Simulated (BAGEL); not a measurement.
# BBr3 (boron tribromide), step by step

We compute the energy (HF/cc-pVDZ), then a single-point energy (NEVPT2(2,2)/cc-pVDZ) of BBr3 (boron tribromide). 

Program for the calculation: BAGEL 1.2.2.

**What is known from experiment.**

The ionisation energies given here for four of the valence orbitals were measured by ultraviolet photoelectron spectroscopy of the gas and are taken from a reference compilation. The first ionisation, from 1a₂′, has an adiabatic energy of 10.51 ± 0.02 eV and a vertical energy of 10.65 ± 0.02 eV [1]. For 3e′ the corresponding values are 11.13 ± 0.03 and 11.36 ± 0.03 eV, for 1a₂″ 12.89 ± 0.04 and 13.18 ± 0.01 eV, and for 2a₁′ 16.63 ± 0.05 and 16.74 ± 0.01 eV [1]. Among these four, the gap between adiabatic and vertical energies is widest for 1a₂″, at 0.29 eV, and narrowest for 2a₁′, at 0.11 eV. Vertical energies correspond to a cation held at the geometry of the neutral molecule, adiabatic ones to a relaxed cation.

Gas electron diffraction gives a B–Br bond length of 1.893 Å, as compiled in a reference work [5]. Another compilation lists 1.87 ± 0.02 Å for the gas [4], an older value that lies slightly below the usual 1.89 Å. The diffraction distance is averaged over vibrations, which makes it longer than the equilibrium distance by several thousandths of an ångström.

Compiled thermochemical data give a standard molar enthalpy of formation of −205.6 kJ/mol for the gas [3]. An older compiled value, −44.6 kcal/mol at 25 °C [2], is less negative by about 19 kJ/mol and is out of line with the modern figure of about −49 kcal/mol. For a calculation that reaches this quantity through atomisation energies, spin–orbit coupling in the free bromine atoms matters more than that difference: leaving it out makes the formation enthalpy too negative by roughly 44 kJ/mol for the three atoms.

Sources

[1] a printed reference work, on ultraviolet photoelectron ionization energies of small molecules
[2] a printed reference work, on standard heats of formation of inorganic compounds
[3] a printed reference work, on standard thermodynamic data of inorganic and organic substances
[4] a printed reference work, on bond lengths and angles of inorganic molecules
[5] a printed reference work, on gas-phase structures of small inorganic molecules

The runs below aren't set against these values.

## 1. Starting point

BBr3 has 4 atoms, charge 0, and is taken as a singlet. As SMILES, `BrB(Br)Br`. One bond was lengthened or shortened from a relaxed shape.

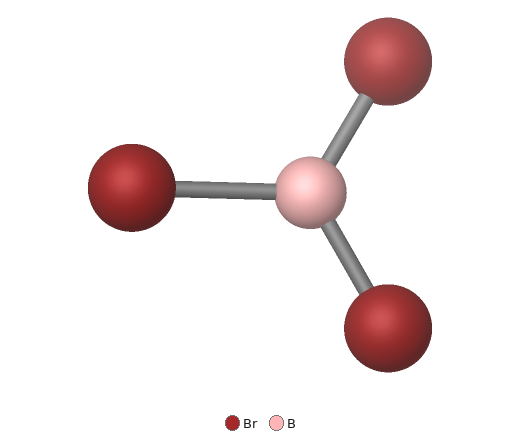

Viewed from a chosen angle; bromine red, boron pink.

## 2. The energy at HF/cc-pVDZ (density fitting with svp-jkfit) (run 1)

Input file job.json:

```json
{ "bagel" : [

{
  "title" : "molecule",
  "basis" : "cc-pvdz.json",
  "df_basis" : "svp-jkfit",
  "angstrom" : true,
  "geometry" : [
    { "atom" : "Br", "xyz" : [   -1.772371,   -1.082160,    0.665945 ] },
    { "atom" : "B", "xyz" : [    0.000010,    0.000000,    0.000000 ] },
    { "atom" : "Br", "xyz" : [    1.704030,   -0.448850,    0.700740 ] },
    { "atom" : "Br", "xyz" : [   -0.162830,    1.389870,   -1.279830 ] }
  ]
},
{ "title" : "hf" },
{ "title" : "print", "file" : "orbitals.molden", "orbitals" : true }

]}
```

The basis set cc-pVDZ is read from a file made from the Basis Set Exchange's data (not shown).

Started as:

```
$ BAGEL_NUM_THREADS=1 BAGEL job.json > job.out
```

Log:

```text
* using 1 threads per process

  ===============================================================
  ===============================================================

  *** Geometry ***

  { "atom" : "Br", "xyz" : [     -3.349296,     -2.044986,      1.258454 ] },
  { "atom" : "B", "xyz" : [      0.000019,      0.000000,      0.000000 ] },
  { "atom" : "Br", "xyz" : [      3.220150,     -0.848204,      1.324207 ] },
  { "atom" : "Br", "xyz" : [     -0.307704,      2.626474,     -2.418528 ] },

  Number of auxiliary basis functions:      873

  Since a DF basis is specified, we compute 2- and 3-index integrals:
    o Being stored without compression. Storage requirement is 0.063 GB

  Number of basis functions:       95
  Number of electrons      :      110

    * METHOD: MOLECULE                             0.96

  *** RHF ***

  === Nuclear Repulsion ===
   704.3707250636

      * DIIS with orbital gradients will be used.

  === RHF iteration (cc-pvdz.json) ===
      0      -7741.88156575          0.00552481           0.48
      1      -7741.91708450          0.00370815           0.46
      2      -7741.92941612          0.00080163           0.47
      3      -7741.93061797          0.00013889           0.47
      4      -7741.93066340          0.00003758           0.47
      5      -7741.93066746          0.00001528           0.47
      6      -7741.93066817          0.00000362           0.47
      7      -7741.93066821          0.00000112           0.48
      8      -7741.93066821          0.00000040           0.47
      9      -7741.93066821          0.00000016           0.47
     10      -7741.93066821          0.00000005           0.47
     11      -7741.93066821          0.00000002           0.47
     12      -7741.93066821          0.00000001           0.47
    * SCF iteration converged.

    * Permanent dipole moment:
           (   -0.473284,    -0.288954,     0.177814) a.u.

    * METHOD: HF                                   6.69

    * METHOD: PRINT                                0.02

  ===============================================================
```

Wall time 7.8 s (1 thread of Arm Neoverse V1, shared host); peak memory 0.3 GiB.

## 3. The energy at NEVPT2(2,2)/cc-pVDZ (density fitting with svp-jkfit) (run 2)

Input file input.json:

```json
{ "bagel": [

{
  "title": "molecule",
  "basis": "cc-pvdz.json",
  "df_basis": "svp-jkfit",
  "angstrom": true,
  "geometry": [
    { "atom": "Br", "xyz": [   -1.772371,   -1.082160,    0.665945 ] },
    { "atom": "B", "xyz": [    0.000010,    0.000000,    0.000000 ] },
    { "atom": "Br", "xyz": [    1.704030,   -0.448850,    0.700740 ] },
    { "atom": "Br", "xyz": [   -0.162830,    1.389870,   -1.279830 ] }
  ]
},
{
  "title": "hf"
},
{
  "title": "casscf",
  "nstate": 1,
  "nact": 2,
  "nclosed": 54,
  "active": [49, 57],
  "maxiter": 200,
  "natocc": true
},
{
  "title": "nevpt2",
  "nstate": 1,
  "nact": 2,
  "nclosed": 54,
  "active": [49, 57],
  "maxiter": 200,
  "natocc": true,
  "ncore": 28
},
{
  "title": "print",
  "file": "orbitals.molden",
  "orbitals": true
}

]}
```

The basis set cc-pVDZ is read from a file made from the Basis Set Exchange's data (not shown).

Started as:

```
$ BAGEL_NUM_THREADS=1 BAGEL input.json > input.out
```

Log:

```text
* using 1 threads per process

  ===============================================================
  ===============================================================

  *** Geometry ***

  { "atom" : "Br", "xyz" : [     -3.349296,     -2.044986,      1.258454 ] },
  { "atom" : "B", "xyz" : [      0.000019,      0.000000,      0.000000 ] },
  { "atom" : "Br", "xyz" : [      3.220150,     -0.848204,      1.324207 ] },
  { "atom" : "Br", "xyz" : [     -0.307704,      2.626474,     -2.418528 ] },

  Number of auxiliary basis functions:      873

  Since a DF basis is specified, we compute 2- and 3-index integrals:
    o Being stored without compression. Storage requirement is 0.063 GB

  Number of basis functions:       95
  Number of electrons      :      110

    * METHOD: MOLECULE                             0.95

  *** RHF ***

  === Nuclear Repulsion ===
   704.3707250636

      * DIIS with orbital gradients will be used.

  === RHF iteration (cc-pvdz.json) ===
      0      -7741.88156575          0.00552481           0.45
      1      -7741.91708450          0.00370815           0.45
      2      -7741.92941612          0.00080163           0.45
      3      -7741.93061797          0.00013889           0.46
      4      -7741.93066340          0.00003758           0.46
      5      -7741.93066746          0.00001528           0.46
      6      -7741.93066817          0.00000362           0.46
      7      -7741.93066821          0.00000112           0.46
      8      -7741.93066821          0.00000040           0.46
      9      -7741.93066821          0.00000016           0.46
     10      -7741.93066821          0.00000005           0.46
     11      -7741.93066821          0.00000002           0.45
     12      -7741.93066821          0.00000001           0.46
    * SCF iteration converged.

    * Permanent dipole moment:
           (   -0.473284,    -0.288954,     0.177814) a.u.

    * METHOD: HF                                   6.51

  ---------------------------
      CASSCF calculation
  ---------------------------

    ==== Active orbitals : =====
         Orbital 49
         Orbital 57
    ============================

    * nstate   :      1
    * nclosed  :     54
    * nact     :      2
    * nvirt    :     39
  === CASSCF iteration (cc-pvdz.json) ===

    * Using the second-order algorithm

      0  0     -7741.93202322     2.22e-04      0.08

      1  0     -7741.94579593     9.15e-04      1.76

      2  0     -7741.94714860     1.96e-04      1.94

      3  0     -7741.94717628     5.82e-05      2.01

      4  0     -7741.94717767     1.85e-05      2.04

      5  0     -7741.94717780     5.92e-06      1.93

      6  0     -7741.94717781     1.89e-06      2.03

      7  0     -7741.94717782     6.02e-07      2.03

      8  0     -7741.94717782     1.92e-07      1.93

      9  0     -7741.94717782     6.11e-08      1.93

     10  0     -7741.94717782     1.95e-08      1.82

     11  0     -7741.94717782     6.20e-09      1.63

    * Second-order optimization converged. *

     guess   0:   closed 1.                   open ..

  === FCI iteration ===

      0  0     -7741.92993378     6.23e-02      0.00
      1  0     -7741.94691395     6.01e-03      0.00
      2  0 *   -7741.94717782     5.71e-16      0.00

     * ci vector, state   0, <S^2> = 0.0000
       2.     0.9904990576
       .2    -0.1375195149

    * METHOD: CASSCF                              22.08

    * freezing 28 orbitals

  === DF-NEVPT2 calculation ===

    * 3-index integral transformation done
    * assembly done

      NEVPT2 correlation energy:   -0.4511830495      0.24

          (+0)     -0.3665420179
          (+0)'    -0.0277257034
          (+1)     -0.0142507245
          (+1)'    -0.0000000000
          (+2)     -0.0008176657
          (-1)     -0.0369322253
          (-1)'     0.0000000000
          (-2)     -0.0049147128

      NEVPT2 total energy:       -7742.3983608652

    * METHOD: NEVPT2                               0.88

    * METHOD: PRINT                                0.02

  ===============================================================
```

Run time: 31 s. Hardware: 1 thread of Arm Neoverse V1, shared host; peak memory 0.33 GiB.

## 4. Summary of results

```
                                quantity           value
         run 1, HF/cc-pVDZ: total energy  -7741.93067 Eh
        run 1, HF/cc-pVDZ: dipole moment          1.48 D
          run 1, HF/cc-pVDZ: HOMO energy       -11.21 eV
          run 1, HF/cc-pVDZ: LUMO energy         1.25 eV
        run 1, HF/cc-pVDZ: HOMO–LUMO gap        12.46 eV
run 2, NEVPT2(2,2)/cc-pVDZ: total energy  -7742.39836 Eh
```
